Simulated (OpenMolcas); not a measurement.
**A workflow on PH (SMILES [PH])**

Wanted: a single-point energy (UHF/pcseg-0), then a single-point energy (CASSCF(4,4)/pcseg-0), then a single-point energy (CASPT2(4,4)/pcseg-0), then the energy (SC-NEVPT2(4,4)/pcseg-0), then a single-point energy (MRCI(4,4)/pcseg-0) of PH. 

The calculation is run with OpenMolcas 26.06.

3 further runs of the same task are left out: 3 set aside as unsound or not needed.

**Experimental background.**

The values here are for the free PH radical in the gas phase and its deuterated form PD, all taken from reference works. For the X ³Σ⁻ ground state, an equilibrium P–H bond length of 1.422 Å is tabulated [2]. Rotational analysis of the emission bands of ³¹P²H gives r₀ = 1.429 Å in the same state and 1.461 Å in the excited A ³Π state [3], so the bond lengthens by 0.032 Å on excitation. The r₀ values are effective lengths for the lowest vibrational level and include zero-point motion, which makes them longer than the equilibrium length by roughly 0.01 Å.

The rotational constants B₀, from the electronic emission spectrum, are 8.412 cm⁻¹ (X ³Σ⁻) and 8.025 cm⁻¹ (A ³Π) for ³¹P¹H, and 4.363 and 4.175 cm⁻¹ for the same two states of ³¹P²H [3]. Deuteration nearly halves B₀ because it almost doubles the reduced mass, while the drop from X to A in both isotopologues reflects the longer bond of the excited state. These constants also refer to the lowest vibrational level, and so lie slightly below the equilibrium constants.

The harmonic frequency ωₑ of the ground state is tabulated as 2380 cm⁻¹ [2], but this is an old value, and later measurements give about 2365 cm⁻¹. The electron affinity of the neutral radical is 1.03 eV [1].

Sources

[1] a printed reference work, on molecular dipole moments, polarizabilities and electron affinities
[2] a printed reference work, on ab initio calculations of small molecule properties
[3] a printed reference work, on spectroscopic constants of diatomic molecules

The runs below aren't set against these values.

### 1 Starting point

PH: 2 atoms, total charge 0, spin state triplet. SMILES: `[PH]`. The P1–H2 distance was set to 3.571 Å, away from the relaxed value.

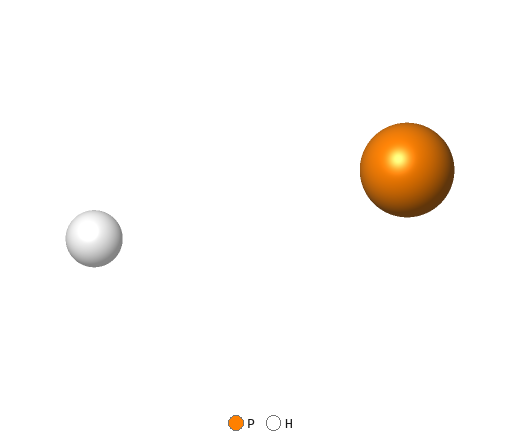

Viewed from a chosen angle; phosphorus orange, hydrogen white.

### 2 A single-point energy at UHF/pcseg-0 (run 1)

geom.xyz

```xyz
2

P      0.000000     0.000000    -2.157020
H      0.000000     0.000000     1.413680
```

step1.input

```
&GATEWAY
  BASLIB = $CurrDir
  COORD = geom.xyz
  BASIS = pcseg-0
  GROUP = NoSym

&SEWARD

&SCF
  UHF
  SPIN = 3
  SCRAMBLE = 0.25
  PRORBITALS = 1 1
```

The basis set pcseg-0 is read from a file made from the Basis Set Exchange's data (not shown).

On the command line:

```sh
$ export MOLCAS_MEM=1860
$ pymolcas step1.input > step1.log
```

Standard output:

```text
--- Start Module: gateway ---
[...]
--- Stop Module: gateway /rc=_RC_ALL_IS_WELL_ ---
--- Start Module: seward ---
[...]
      Basis functions           15
--- Stop Module: seward /rc=_RC_ALL_IS_WELL_ ---
--- Start Module: scf ---
[...]
       Convergence after  17 Iterations
[...]
::    Total SCF energy                               -340.7904203919
[...]
      Total spin, S                                     1.3003893621
[...]
      Total electronic charge=   16.000000
      Total            charge=   -0.000000
[...]
      Dipole Moment (debye):
      Origin of the operator (angstrom)=    0.0000    0.0000   -2.0445
                   X= -8.8144E-10               Y=  1.5573E-09               Z= -3.6640E-02           Total=  3.6640E-02
      Quadrupole Moment (debye*angstrom):
[...]
--- Stop Module: scf /rc=_RC_ALL_IS_WELL_ ---
[...]
```

It took 1.5 s on 1 thread of Arm Neoverse V2, shared host; peak memory 0.37 GiB.

### 3 The energy at CASSCF(4,4)/pcseg-0 (run 2)

geom.xyz is that of step 2.

step2.inp

```
* HP CASSCF
>>> EXPORT MOLCAS_PRINT=2

&GATEWAY
  BasLib
  $CurrDir
  Coord
  geom.xyz
  Basis
  pcseg-0
  Group
  NoSym

&SEWARD

&RASSCF
  FileOrb
  $CurrDir/step1.UnaOrb
  Spin
  3
  Nactel
  4 0 0
  Inactive
  6
  Ras2
  4
  OrbListing
  Nothing
  OrbAppear
  Compact
```

The basis set pcseg-0 is read from a file made from the Basis Set Exchange's data (not shown).

On the command line:

```sh
$ export MOLCAS_MEM=1860
$ pymolcas step2.inp > step2.log
```

Standard output:

```text
--- Start Module: gateway ---
[...]
--- Stop Module: gateway /rc=_RC_ALL_IS_WELL_ ---
--- Start Module: seward ---
[...]
      Basis functions           15
--- Stop Module: seward /rc=_RC_ALL_IS_WELL_ ---
--- Start Module: rasscf ---
[...]
      Number of active orbitals                  4
[...]
      Spin quantum number                      1.0
[...]
      Active orbitals                            4
[...]
      Number of CSFs                            15
[...]
      Number of root(s) required                 1
[...]
      Convergence after  5 iterations
[...]
      printout of CI-coefficients larger than  0.05 for root  1
      energy=    -340.790740
      conf/sym  1111     Coeff  Weight
             1  2uu0  -0.63793 0.40695
             6  uduu   0.39658 0.15727
             9  uudu  -0.22896 0.05242
            10  uuud  -0.32380 0.10485
            15  0uu2   0.52773 0.27850
      Natural orbitals and occupation numbers for root  1
      sym 1:   1.128447   1.000000   1.000000   0.871553
      ************************************************************************************************************************
      *                                                    Final results                                                     *
[...]
::    RASSCF root number  1 Total energy:   -340.79074003
[...]
      Total electronic charge=   16.000000
      Total            charge=   -0.000000
[...]
      Dipole Moment (debye):
      Origin of the operator (angstrom)=    0.0000    0.0000   -2.0445
                   X=  1.0691E-08               Y= -3.0265E-08               Z= -5.0998E-02           Total=  5.0998E-02
      Quadrupole Moment (debye*angstrom):
[...]
--- Stop Module: rasscf /rc=_RC_ALL_IS_WELL_ ---
[...]
```

Wall time 1.4 s (1 thread of Arm Neoverse V2, shared host); peak memory 0.37 GiB.

### 4 A single-point energy at CASPT2(4,4)/pcseg-0 (run 3)

geom.xyz is that of step 3.

step3.inp

```
>>> EXPORT MOLCAS_PRINT=2
&gateway
baslib
$CurrDir
coord
geom.xyz
basis
pcseg-0
group
NoSym
&seward
&rasscf
fileorb
$CurrDir/step2.RasOrb
spin
3
nactel
4 0 0
inactive
6
ras2
4
orblisting
Nothing
orbappear
Compact
&caspt2
imaginary
0.1
frozen
5
```

The basis set pcseg-0 is read from a file made from the Basis Set Exchange's data (not shown).

On the command line:

```sh
$ export MOLCAS_MEM=1860
$ pymolcas step3.inp > step3.log
```

Standard output:

```text
--- Start Module: gateway ---
[...]
--- Stop Module: gateway /rc=_RC_ALL_IS_WELL_ ---
[...]
      Basis functions           15
[...]
--- Start Module: rasscf ---
[...]
      Number of active orbitals                  4
[...]
      Spin quantum number                      1.0
[...]
      Active orbitals                            4
[...]
      Number of CSFs                            15
[...]
      Number of root(s) required                 1
[...]
      Convergence after  4 iterations
[...]
      printout of CI-coefficients larger than  0.05 for root  1
      energy=    -340.790740
      conf/sym  1111     Coeff  Weight
             1  2uu0  -0.63793 0.40695
             6  uduu   0.39658 0.15727
             9  uudu  -0.22896 0.05242
            10  uuud  -0.32380 0.10485
            15  0uu2   0.52773 0.27850
      Natural orbitals and occupation numbers for root  1
      sym 1:   1.128448   1.000000   1.000000   0.871552
      ************************************************************************************************************************
      *                                                    Final results                                                     *
[...]
::    RASSCF root number  1 Total energy:   -340.79074003
[...]
      Total electronic charge=   16.000000
      Total            charge=   -0.000000
[...]
      Dipole Moment (debye):
      Origin of the operator (angstrom)=    0.0000    0.0000   -2.0445
                   X=  4.9192E-10               Y= -1.3876E-09               Z= -5.0903E-02           Total=  5.0903E-02
      Quadrupole Moment (debye*angstrom):
[...]
--- Stop Module: rasscf /rc=_RC_ALL_IS_WELL_ ---
[...]
      E2 (Variational):          -0.0129593133
      Total energy:            -340.8036993443
[...]
      Reference weight:           0.99458
[...]
::    CASPT2 Root  1     Total energy:   -340.80369934
[...]
```

Wall time 1.4 s (1 thread of Arm Neoverse V2, shared host); peak memory 0.37 GiB.

### 5 The energy at SC-NEVPT2(4,4)/pcseg-0 (run 4)

geom.xyz is that of step 4.

step4.inp

```
&gateway
baslib = $CurrDir
coord = geom.xyz
basis = pcseg-0
group = NoSym
&seward
&rasscf
fileorb = $CurrDir/step2.RasOrb
spin = 3
nactel = 4 0 0
inactive = 6
ras2 = 4
orblisting = Nothing
orbappear = Compact
&caspt2
sc-nevpt2
frozen = 5
```

The basis set pcseg-0 is read from a file made from the Basis Set Exchange's data (not shown).

On the command line:

```sh
$ export MOLCAS_MEM=1860
$ pymolcas step4.inp > step4.log
```

Standard output:

```text
--- Start Module: gateway ---
[...]
--- Stop Module: gateway /rc=_RC_ALL_IS_WELL_ ---
[...]
      Basis functions           15
[...]
--- Start Module: rasscf ---
[...]
      Number of active orbitals                  4
[...]
      Spin quantum number                      1.0
[...]
      Active orbitals                            4
[...]
      Number of CSFs                            15
[...]
      Number of root(s) required                 1
[...]
      Convergence after  4 iterations
[...]
      printout of CI-coefficients larger than  0.05 for root  1
      energy=    -340.790740
      conf/sym  1111     Coeff  Weight
             1  2uu0  -0.63793 0.40695
             6  uduu   0.39658 0.15727
             9  uudu  -0.22896 0.05242
            10  uuud  -0.32380 0.10485
            15  0uu2   0.52773 0.27850
      Natural orbitals and occupation numbers for root  1
      sym 1:   1.128448   1.000000   1.000000   0.871552
      ************************************************************************************************************************
      *                                                    Final results                                                     *
[...]
::    RASSCF root number  1 Total energy:   -340.79074003
[...]
      Total electronic charge=   16.000000
      Total            charge=   -0.000000
[...]
      Dipole Moment (debye):
      Origin of the operator (angstrom)=    0.0000    0.0000   -2.0445
                   X=  4.9192E-10               Y= -1.3876E-09               Z= -5.0903E-02           Total=  5.0903E-02
      Quadrupole Moment (debye*angstrom):
[...]
      E2 (Variational):          -0.0120493355
[...]
      E2 (Variational):          -0.0120468832
      Total energy:            -340.8027869141
[...]
      Reference weight:           0.99531
[...]
::    SC-NEVPT2 Root  1     Total energy:   -340.80278691
[...]
```

Wall time 1.4 s (1 thread of Arm Neoverse V2, shared host); peak memory 0.37 GiB.

### 6 A single-point energy at MRCI(4,4)/pcseg-0 (run 5)

geom.xyz is that of step 5.

step5.inp

```
&GATEWAY
BASLIB = $CurrDir
COORD = geom.xyz
BASIS = pcseg-0
GROUP = NoSym
&SEWARD
&RASSCF
FILEORB = $CurrDir/step2.RasOrb
SPIN = 3
NACTEL = 4 0 0
INACTIVE = 6
RAS2 = 4
ORBLISTING = Nothing
ORBAPPEAR = Compact
&MOTRA
LUMORB
FROZEN = 5
&GUGA
ELECTRONS = 6
SPIN = 3
INACTIVE = 1
ACTIVE = 4
CIALL = 1
&MRCI
SDCI
```

The basis set pcseg-0 is read from a file made from the Basis Set Exchange's data (not shown).

On the command line:

```sh
$ export MOLCAS_MEM=1860
$ pymolcas step5.inp > step5.log
```

Standard output:

```text
[...]
      Basis functions           15
[...]
      Number of active orbitals                  4
[...]
      Spin quantum number                      1.0
[...]
      Active orbitals                            4
[...]
      Number of CSFs                            15
[...]
      Number of root(s) required                 1
[...]
      Convergence after  4 iterations
[...]
      printout of CI-coefficients larger than  0.05 for root  1
      energy=    -340.790740
      conf/sym  1111     Coeff  Weight
             1  2uu0  -0.63793 0.40695
             6  uduu   0.39658 0.15727
             9  uudu  -0.22896 0.05242
            10  uuud  -0.32380 0.10485
            15  0uu2   0.52773 0.27850
      Natural orbitals and occupation numbers for root  1
      sym 1:   1.128448   1.000000   1.000000   0.871552
      ************************************************************************************************************************
      *                                                    Final results                                                     *
[...]
::    RASSCF root number  1 Total energy:   -340.79074003
[...]
      Dipole Moment (debye):
      Origin of the operator (angstrom)=    0.0000    0.0000   -2.0445
                   X=  4.9192E-10               Y= -1.3876E-09               Z= -5.0903E-02           Total=  5.0903E-02
      Quadrupole Moment (debye*angstrom):
[...]
       (But an ACPF correction will be computed)
       USE THE DEFAULT ACPF G-VALUE GFAC=  0.33333333333333331
[...]
                      CI ENERGY:  -340.80734258
[...]
                ACPF CORRECTION:    -0.00010068
[...]
      Total electronic charge=   16.000000
      Total            charge=   -0.000000
[...]
     ACPF CORRECTION:     -0.00010068
[...]
  CI State   1     Total energy:   -340.80734258     QDav:     -0.00015149     QACPF:     -0.00010068
[...]
```

Wall time 1.5 s (1 thread of Arm Neoverse V2, shared host); peak memory 0.37 GiB.

### 7 Outcome

| quantity | value |
| --- | --- |
| run 1, UHF/pcseg-0: total energy | -340.79042 Eh |
| run 1, UHF/pcseg-0: dipole moment | 0.04 D |
| run 1, UHF/pcseg-0: HOMO energy (highest over α and β) | -10.58 eV |
| run 1, UHF/pcseg-0: LUMO energy (lowest over α and β) | 2.05 eV |
| run 1, UHF/pcseg-0: ⟨S²⟩ | 2.991 |
| run 2, CASSCF(4,4)/pcseg-0: total energy | -340.79074 Eh |
| run 2, CASSCF(4,4)/pcseg-0: dipole moment (CASSCF density) | 0.05 D |
| run 3, CASPT2(4,4)/pcseg-0: total energy | -340.80370 Eh |
| run 3, CASPT2(4,4)/pcseg-0: dipole moment (CASSCF density) | 0.05 D |
| run 4, SC-NEVPT2(4,4)/pcseg-0: total energy | -340.80279 Eh |
| run 4, SC-NEVPT2(4,4)/pcseg-0: dipole moment (CASSCF density) | 0.05 D |
| run 5, MRCI(4,4)/pcseg-0: total energy | -340.80734 Eh |
| run 5, MRCI(4,4)/pcseg-0: dipole moment (CASSCF density) | 0.05 D |

⟨S²⟩ (run 1, UHF/pcseg-0) is 2.99 where a pure triplet has 2.00: the reference is spin-contaminated.
